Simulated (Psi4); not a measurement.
**CH6Si (SiMeH3) at CEPA(1)/pcseg-0 (density fitting)**

Aim: the energy change on altering one bond length of CH6Si (SiMeH3) at CEPA(1)/pcseg-0 (density fitting), from 2 runs. Input form: a Python script.

The calculation is run with Psi4 1.11.

3 further runs of the same task are left out: 3 set aside as unsound or not needed.

**What is known from experiment.**

Methylsilane is a symmetric rotor whose threefold axis runs along the C–Si bond. A compilation of rotational spectroscopy gives the rotational constant B, perpendicular to that axis, as 10968.96 MHz [5]. The compiled C–Si bond length is 1.867 Å [4], and the compiled electric dipole moment of the gas-phase molecule is 0.735 D [1].

The gas-phase heat of formation from the elements is listed as −8.0 kcal/mol, a compiled experimental value [3]. For breaking one Si–H bond to give CH₃SiH₂ and H, a reference work lists an enthalpy of 374.9 kJ/mol at 298 K [6]; this is an older value, and later work puts it higher. Zero-point energy, only partly offset by thermal terms, places this enthalpy roughly 20 kJ/mol below the static bond energy.

Fragmentation on ionization was studied in the gas phase by electron impact with the retarding potential difference method. The compiled appearance energies are 11.45 ± 0.05 eV for CH₄Si⁺, formed with loss of H₂, 11.80 ± 0.05 eV for CH₅Si⁺, formed with loss of H, and 14.05 ± 0.05 eV for CH₃Si⁺, formed with loss of H₂ and H [2]. Among these three channels, loss of H₂ thus opens first, 0.35 eV below loss of a hydrogen atom. These energies are onsets of ion formation, not adiabatic reaction energies.

Sources

[1] a printed reference work, on gas-phase electric dipole moments of small molecules
[2] a printed reference work, on ionization and appearance potentials of silicon compounds
[3] a printed reference work, on calculated and experimental heats of formation of molecules
[4] a printed reference work, on pi bonding and geometry of small molecules
[5] a printed reference work, on rotational energy levels of symmetric rotor molecules
[6] a printed reference work, on bond dissociation energies of polyatomic molecules

The runs below aren't set against these values.

### Step 1. The structure to begin with

The species is CH6Si (8 atoms), meant as a singlet with charge 0. SMILES: `[H][Si]([H])([H])C`. The coordinates come from a GFN2-xTB relaxation.

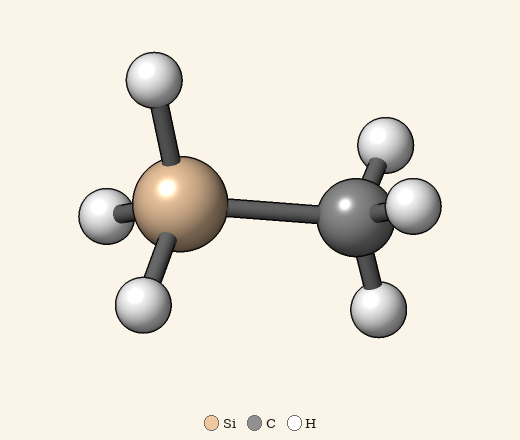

Viewed from a chosen angle; silicon light orange, carbon grey, hydrogen white.

### Step 2. The energy at CEPA(1)/pcseg-0 (density fitting)

ch6si.py

```python
import psi4

psi4.set_memory('1600 MB')
psi4.set_num_threads(1)
psi4.set_output_file('output.dat', False)

mol = psi4.geometry("""
Si
C 1 1.895436
H 2 1.086394 1 111.29143
H 2 1.086632 3 107.54882 1 122.15115
H 2 1.086511 3 107.62586 4 115.69293
H 1 1.465252 2 109.57601 3 178.42477
H 1 1.465133 6 109.38666 2 120.11258
H 1 1.465137 7 109.36322 6 -119.77557
no_reorient
no_com
""")

psi4.set_options({
    'basis': 'pcseg-0',
    'scf_type': 'disk_df',
    'freeze_core': True,
})

e = psi4.energy("cepa(1)", molecule=mol)
print(f'total energy {e:.8f} hartree = {e * 27.211386:.5f} eV')
```

Run with:

```bash
$ python ch6si.py
```

output.dat:

```text
[...]
  Running in c1 symmetry.
[...]
  Nuclear repulsion =   62.765001668178861
[...]
  Multiplicity = 1
[...]
  Nalpha       = 13
  Nbeta        = 13
[...]
    Number of basis functions: 34
[...]
   @DF-RHF iter   1:  -329.72033642019733   -4.80404e-01   7.99310e-03 DIIS/ADIIS
[...]
   @DF-RHF iter   9:  -329.76705227306712   -1.19371e-12   3.39920e-09 DIIS
[...]
    Orbital Energies [Eh]
    ---------------------
    Doubly Occupied:
       1A    -68.728182     2A    -11.217242     3A     -6.055296
       4A     -4.259719     5A     -4.259718     6A     -4.259584
       7A     -0.953710     8A     -0.723993     9A     -0.570900
      10A     -0.570717    11A     -0.476202    12A     -0.476171
      13A     -0.459672
[...]
  @DF-RHF Final Energy:  -329.76705227306712
   => Energetics <=
    Nuclear Repulsion Energy =             62.7650016681788614
    One-Electron Energy =                -579.0418917348923742
    Two-Electron Energy =                 186.5098377936463692
    Total Energy =                       -329.7670522730670655
[...]
 Multipole Moments:
 ------------------------------------------------------------------------------------
     Multipole            Electronic (a.u.)      Nuclear  (a.u.)        Total (a.u.)
 ------------------------------------------------------------------------------------
 L = 1.  Multiply by 2.5417464519 to convert [e a0] to [Debye]
 Dipole X            :          0.0004860           -0.0005043           -0.0000183
 Dipole Y            :          0.0007357           -0.0005470            0.0001887
 Dipole Z            :         -1.4748900            1.6021410            0.1272509
 Magnitude           :                                                    0.1272510
[...]
      * SCS-MP2 total energy:                 -329.930218004919
[...]
      * MP2 total energy:                     -329.921159457492
[...]
```

The script printed:

```text
total energy -329.95387965 hartree = -8978.50238 eV
```

Run time: 3 s. Hardware: 1 thread of Intel Xeon Platinum 8488C (Sapphire Rapids), shared host; peak memory 0.19 GiB.

### Step 3. The distorted shape at the same level

job.py

```python
import psi4

psi4.set_memory(1600000000)
psi4.set_num_threads(1)
psi4.set_output_file('ch6si.out', False)

mol = psi4.geometry("""
0 1
Si    -0.111741    -0.166971    -0.990933
C     -0.107541    -0.173461     0.904487
H     -1.117681    -0.125011     1.301377
H      0.551160     0.846440     1.380230
H      0.356239    -1.075331     1.294417
H      1.267399    -0.195281    -1.485033
H     -0.777231     1.044959    -1.475663
H     -0.829211    -1.345421    -1.484003
no_reorient
no_com
""")

psi4.set_options({
    'basis': 'pcseg-0',
    'scf_type': 'disk_df',
    'freeze_core': True,
})

e_tot = psi4.energy("cepa(1)", molecule=mol)
print(f'cepa(1) energy: {e_tot:.10f} Eh')
for k, v in sorted(psi4.core.scalar_variables().items()):
    print(f'{k:45s} {v:18.10f}')
```

Run with:

```bash
$ python job.py
```

ch6si.out:

```text
[...]
  Running in c1 symmetry.
[...]
  Nuclear repulsion =   62.027439305096848
[...]
  Multiplicity = 1
[...]
  Nalpha       = 13
  Nbeta        = 13
[...]
    Number of basis functions: 34
[...]
   @DF-RHF iter   1:  -329.70224944185361   -5.74800e-01   7.43295e-03 ADIIS/DIIS
[...]
   @DF-RHF iter   9:  -329.74645716161069   -5.62750e-12   9.47850e-09 DIIS
[...]
    Orbital Energies [Eh]
    ---------------------
    Doubly Occupied:
       1A    -68.730199     2A    -11.240780     3A     -6.057210
       4A     -4.261650     5A     -4.261629     6A     -4.261504
       7A     -0.938337     8A     -0.722422     9A     -0.574145
      10A     -0.537272    11A     -0.477236    12A     -0.471340
      13A     -0.455283
[...]
  @DF-RHF Final Energy:  -329.74645716161069
   => Energetics <=
    Nuclear Repulsion Energy =             62.0274393050968484
    One-Electron Energy =                -577.5697812585146949
    Two-Electron Energy =                 185.7958847918071115
    Total Energy =                       -329.7464571616106923
[...]
 Multipole Moments:
 ------------------------------------------------------------------------------------
     Multipole            Electronic (a.u.)      Nuclear  (a.u.)        Total (a.u.)
 ------------------------------------------------------------------------------------
 L = 1.  Multiply by 2.5417464519 to convert [e a0] to [Debye]
 Dipole X            :          5.1868518           -5.2136504           -0.0267987
 Dipole Y            :          7.9473322           -7.9897715           -0.0424393
 Dipole Z            :         16.9355053          -16.8465588            0.0889465
 Magnitude           :                                                    0.1021310
[...]
      * SCS-MP2 total energy:                 -329.913263694881
[...]
      * MP2 total energy:                     -329.903813377610
[...]
```

On the terminal:

```text
cepa(1) energy: -329.9381015540 Eh
CEPA(1) CORRELATION ENERGY                         -0.1916443924
CEPA(1) DOUBLES ENERGY                             -0.1916443924
CEPA(1) OPPOSITE-SPIN CORRELATION ENERGY           -0.1687268017
CEPA(1) SAME-SPIN CORRELATION ENERGY               -0.0229175907
CEPA(1) SINGLES ENERGY                              0.0000000000
CEPA(1) TOTAL ENERGY                             -329.9381015540
CURRENT CORRELATION ENERGY                         -0.1916443924
CURRENT ENERGY                                   -329.9381015540
CURRENT REFERENCE ENERGY                         -329.7464571616
DD SOLVATION ENERGY                                 0.0000000000
HF KINETIC ENERGY                                 330.0469534535
HF POTENTIAL ENERGY                              -659.7934106151
HF TOTAL ENERGY                                  -329.7464571616
HF VIRIAL RATIO                                     1.9990895347
MP2 CORRELATION ENERGY                             -0.1573562160
MP2 DOUBLES ENERGY                                 -0.1573562160
MP2 OPPOSITE-SPIN CORRELATION ENERGY               -0.1319474553
MP2 SAME-SPIN CORRELATION ENERGY                   -0.0254087607
MP2 SINGLES ENERGY                                  0.0000000000
MP2 TOTAL ENERGY                                 -329.9038133776
NUCLEAR REPULSION ENERGY                           62.0274393051
ONE-ELECTRON ENERGY                              -577.5697812585
PCM POLARIZATION ENERGY                             0.0000000000
PE ENERGY                                           0.0000000000
SCF ITERATION ENERGY                             -329.7464571616
SCF ITERATIONS                                      9.0000000000
SCF TOTAL ENERGY                                 -329.7464571616
TWO-ELECTRON ENERGY                               185.7958847918
```

It took 3.3 s on 1 thread of Intel Xeon Platinum 8488C (Sapphire Rapids), shared host; peak memory 0.19 GiB.

### Step 4. Results

At CEPA(1)/pcseg-0 (density fitting), 6 core orbitals frozen:

```
                                                         quantity          value
                                        first shape: total energy  -329.95388 Eh
                 first shape: HOMO energy (Hartree–Fock orbitals)      -12.51 eV
                 first shape: LUMO energy (Hartree–Fock orbitals)        4.44 eV
               first shape: HOMO–LUMO gap (Hartree–Fock orbitals)       16.95 eV
         first shape: correlation energy (6 core orbitals frozen)     -186.8 mEh
                                    distorted shape: total energy  -329.93810 Eh
             distorted shape: HOMO energy (Hartree–Fock orbitals)      -12.39 eV
             distorted shape: LUMO energy (Hartree–Fock orbitals)        4.26 eV
           distorted shape: HOMO–LUMO gap (Hartree–Fock orbitals)       16.65 eV
     distorted shape: correlation energy (6 core orbitals frozen)     -191.6 mEh
energy change with the C2–H4 bond stretched from 1.087 to 1.304 Å       0.429 eV
```

**Reading.** With the C2–H4 bond stretched from 1.087 to 1.304 Å the energy rises by 0.43 eV (9.9 kcal/mol). The first shape isn't relaxed at this level, so the change isn't measured from a minimum.
